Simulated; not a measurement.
**doublet CS+: levels of theory compared**

We compute a comparison of 6 runs (UHF/STO-3G, U-r2SCAN/STO-3G, U-wB97M-V/STO-3G, UCAM-B3LYP/STO-3G, UHSE06/STO-3G, USVWN5/STO-3G) of doublet CS+. 

The calculation is run with an electronic-structure code.

**What is known from experiment.**

Carbon monosulfide is a diatomic molecule, described here in the gas phase. The values are compiled ones from reference works.

The equilibrium distance between carbon and sulfur is given as 1.53 Å [5], and a second compilation puts the bond length at 1.5349 Å [7], which rounds to the same figure. The rotational constant of the vibrational ground state, B₀, is 0.817085 cm⁻¹ [9]. Zero-point vibration makes B₀ smaller, by roughly 0.4 %, than the constant Bₑ that follows from a calculated equilibrium bond length.

The electric dipole moment is listed as 1.958 D [4] and as 1.98 D [5], a difference of about 0.02 D.

For the first ionisation energy, one compilation gives 11.33 ± 0.01 eV [1] and another 11.71 eV [2]. The higher figure is an old one and lies well above the usual value of about 11.3 eV, so the lower is to be preferred. Electron spectroscopy gives a vertical ionisation energy of 11.4 eV for the outermost valence shell [3]; this refers to ionisation at the geometry of the neutral molecule, and is to be compared with a calculation in which the ion is not allowed to relax. The electron affinity is small, at 0.21 eV [6] or 0.20 eV [2].

The energy needed to break the molecule into its atoms is listed as 173.6 ± 3.5 kcal/mol [7], an old value; more recent work places it slightly lower. The proton affinity, which measures the energy released when the gaseous molecule takes up a proton, is 791.5 kJ/mol [8].

Sources

[1] a printed reference work, on ionization potentials of gas-phase molecules
[2] a printed reference work, on absolute electronegativity and hardness of atoms and ligands
[3] a printed reference work, on molecular photoionization in astrophysics and aeronomy
[4] a printed reference work, on electric dipole moments of small molecules
[5] a printed reference work, on bond lengths and dipole moments of small molecules
[6] a printed reference work, on molecular dipole moments, polarizabilities and electron affinities
[7] a printed reference work, on bond lengths and energies of heteronuclear diatomics
[8] a printed reference work, on gas-phase proton affinities of small molecules
[9] a printed reference work, on infrared, rotational and Raman spectroscopy of small molecules

This is context; the session makes no direct comparison.

## (1) The molecule

CS+ has 2 atoms, charge +1, and is taken as a doublet. As SMILES of the parent species, `[C-]#[S+]`. The bond length is the one measured for the parent species. That shape belongs to the parent species and isn't relaxed for this state.

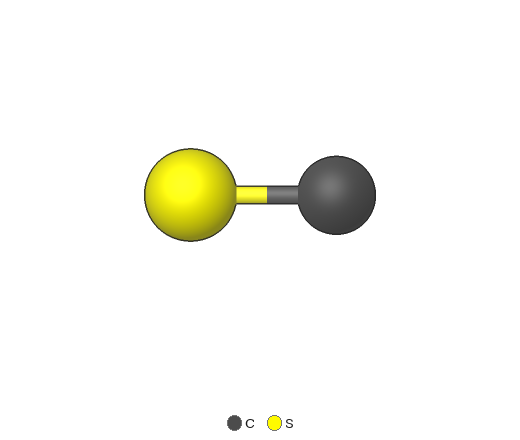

Viewed from a chosen angle; carbon dark grey, sulfur yellow.

## (2) A single-point energy at UHF/STO-3G (run 1)

File input.yaml:

```yaml
crystal:
  periodic: [false, false, false]
  atoms:
    - symbol: C
      position_ang: [0.000000, 0.000000, 0.000000]
    - symbol: S
      position_ang: [0.000000, 0.000000, 1.534941]
basis:
  gaussian:
    orbitals: STO-3G
hamiltonian:
  xc: hf
accuracy: high
magnetization:
  spin_polarized: true
  initial_magnetization: 1
total_charge: 1
```

Run with:

```console
$ dft run input.yaml --threads 1 --pin off --max-ram 2610MiB --events-out events.jsonl --progress --plain --runs-dir runs
```

The program printed:

```text
Warning: RAYON_NUM_THREADS=1 ignored (pool sized by the plan → 1); use --threads N
Functional definition: HF
  name "HF"
  exchange = exact_x
  correlation = 0
224 factors; integrals over basis functions are off by at most 6.4e-9 eV
mean field evaluation 1: about -11703.8064 eV, gradient 1.5e1 eV
mean field evaluation 2: about -11703.8107 eV, gradient 1.5e1 eV
mean field evaluation 4: about -11705.4818 eV, gradient 2.6e0 eV
mean field evaluation 8: about -11705.4120 eV, gradient 1.5e0 eV
mean field evaluation 16: about -11707.0334 eV, gradient 3.3e-2 eV
mean field evaluation 32: about -11707.0334 eV, gradient 1.6e-4 eV
mean field evaluation 64: about -11705.1937 eV, gradient 1.4e0 eV
mean field -11707.03339537 eV, -430.2255419674 hartree, gradient 2.6e-8 eV, S^2 1.769857; 6 other end points of the search recorded, 0 dependent functions left out
reference -11707.03339537 eV, -430.2255419674 hartree; 11, 10 occupied and 3, 4 virtual orbitals, 224 factors
Total energy: -11707.03339537 eV, -430.2255419674 hartree
```

Wall time 0.14 s (1 thread of Intel Xeon 6975P-C (Granite Rapids), shared host).

## (3) A single-point energy at U-r2SCAN/STO-3G (run 2)

File in.yaml:

```yaml
crystal:
  periodic: [false, false, false]
  atoms:
    - {symbol: C, position_ang: [0.000000, 0.000000, 0.000000]}
    - {symbol: S, position_ang: [0.000000, 0.000000, 1.534941]}
basis:
  gaussian:
    orbitals: STO-3G
total_charge: 1
magnetization:
  spin_polarized: true
  initial_magnetization: 1
hamiltonian:
  xc: r2scan
accuracy: high
```

Run with:

```console
$ dft run in.yaml --threads 1 --pin off --max-ram 2610MiB --events-out events.jsonl --progress --plain --runs-dir runs
```

The program printed:

```text
Warning: RAYON_NUM_THREADS=1 ignored (pool sized by the plan → 1); use --threads N
Functional definition: r2SCAN
  name "r2SCAN"
  parameter k0 = 0.174
  parameter k1 = 0.065
  parameter a1 = 4.9479
  exchange = r2scan_x(k0 = k0, k1 = k1, a1 = a1)
  correlation = r2scan_c
224 factors; integrals over basis functions are off by at most 6.4e-9 eV
mean field evaluation 1: about -11726.3007 eV, gradient 9.8e0 eV
mean field evaluation 2: about -11720.4074 eV, gradient 3.0e1 eV
mean field evaluation 4: about -11727.0360 eV, gradient 1.0e0 eV
mean field evaluation 8: about -11727.0326 eV, gradient 3.3e-2 eV
mean field evaluation 16: about -11727.0326 eV, gradient 1.8e-6 eV
mean field -11727.03263007 eV, -430.9605002867 hartree, gradient 7.5e-9 eV, S^2 0.867337; 0 other end points of the search recorded, 0 dependent functions left out
reference -11727.03263042 eV, -430.9605002998 hartree; 11, 10 occupied and 3, 4 virtual orbitals, 224 factors
Total energy: -11727.03263042 eV, -430.9605002998 hartree
```

Wall time 1.3 s (1 thread of Intel Xeon 6975P-C (Granite Rapids), shared host); peak memory 0.17 GiB.

Runs 3 to 5 aren't shown in full; the table further down has their settings and results.

## (4) The energy at USVWN5/STO-3G (run 6)

File job.yaml:

```yaml
crystal:
  periodic: [false, false, false]
  atoms:
    - {symbol: C, position_ang: [0.000000, 0.000000, 0.000000]}
    - {symbol: S, position_ang: [0.000000, 0.000000, 1.534941]}
basis:
  gaussian:
    orbitals: STO-3G
total_charge: 1
magnetization:
  spin_polarized: true
  initial_magnetization: 1
hamiltonian:
  xc: {name: SVWN5}
accuracy: high
```

Run with:

```console
$ dft run job.yaml --threads 1 --pin off --max-ram 2610MiB --events-out events.jsonl --progress --plain --runs-dir runs
```

The program printed:

```text
Warning: RAYON_NUM_THREADS=1 ignored (pool sized by the plan → 1); use --threads N
Functional definition: SVWN5
  name "SVWN5"
  exchange = slater_x
  correlation = vwn5_c
224 factors; integrals over basis functions are off by at most 6.4e-9 eV
mean field evaluation 1: about -11678.9468 eV, gradient 1.3e1 eV
mean field evaluation 2: about -11668.1412 eV, gradient 3.9e1 eV
mean field evaluation 4: about -11679.8089 eV, gradient 4.1e0 eV
mean field evaluation 8: about -11679.8706 eV, gradient 8.4e-2 eV
mean field evaluation 16: about -11679.8707 eV, gradient 2.3e-8 eV
mean field -11679.87070478 eV, -429.2273315001 hartree, gradient 2.2e-8 eV, S^2 0.785014; 0 other end points of the search recorded, 0 dependent functions left out
reference -11679.87070573 eV, -429.2273315349 hartree; 11, 10 occupied and 3, 4 virtual orbitals, 224 factors
Total energy: -11679.87070573 eV, -429.2273315349 hartree
```

It took 0.26 s on 1 thread of Intel Xeon 6975P-C (Granite Rapids), shared host.

## (5) All runs side by side

```csv
run,level,energy (Eh),⟨S²⟩,wall time
1,UHF/STO-3G,-430.225542,1.770,0.14 s
2,U-r2SCAN/STO-3G,-430.960500,0.867,1.3 s
3,U-wB97M-V/STO-3G,-431.023106,0.823,4.2 s
4,UCAM-B3LYP/STO-3G,-430.936971,0.858,0.93 s
5,UHSE06/STO-3G,-430.802255,0.859,0.54 s
6,USVWN5/STO-3G,-429.227332,0.785,0.26 s
```

## (6) Summary of results

| quantity | value |
| --- | --- |
| run 6: total energy | -429.22733 Eh |
| run 6: ⟨S²⟩ | 0.785 |

In words: Totals of different functionals can't be ranked against each other. Spin contamination: run 1 ⟨S²⟩ = 1.77, run 2 ⟨S²⟩ = 0.87, run 4 ⟨S²⟩ = 0.86, run 5 ⟨S²⟩ = 0.86. All runs together took 7.4 s, the longest 4.2 s.
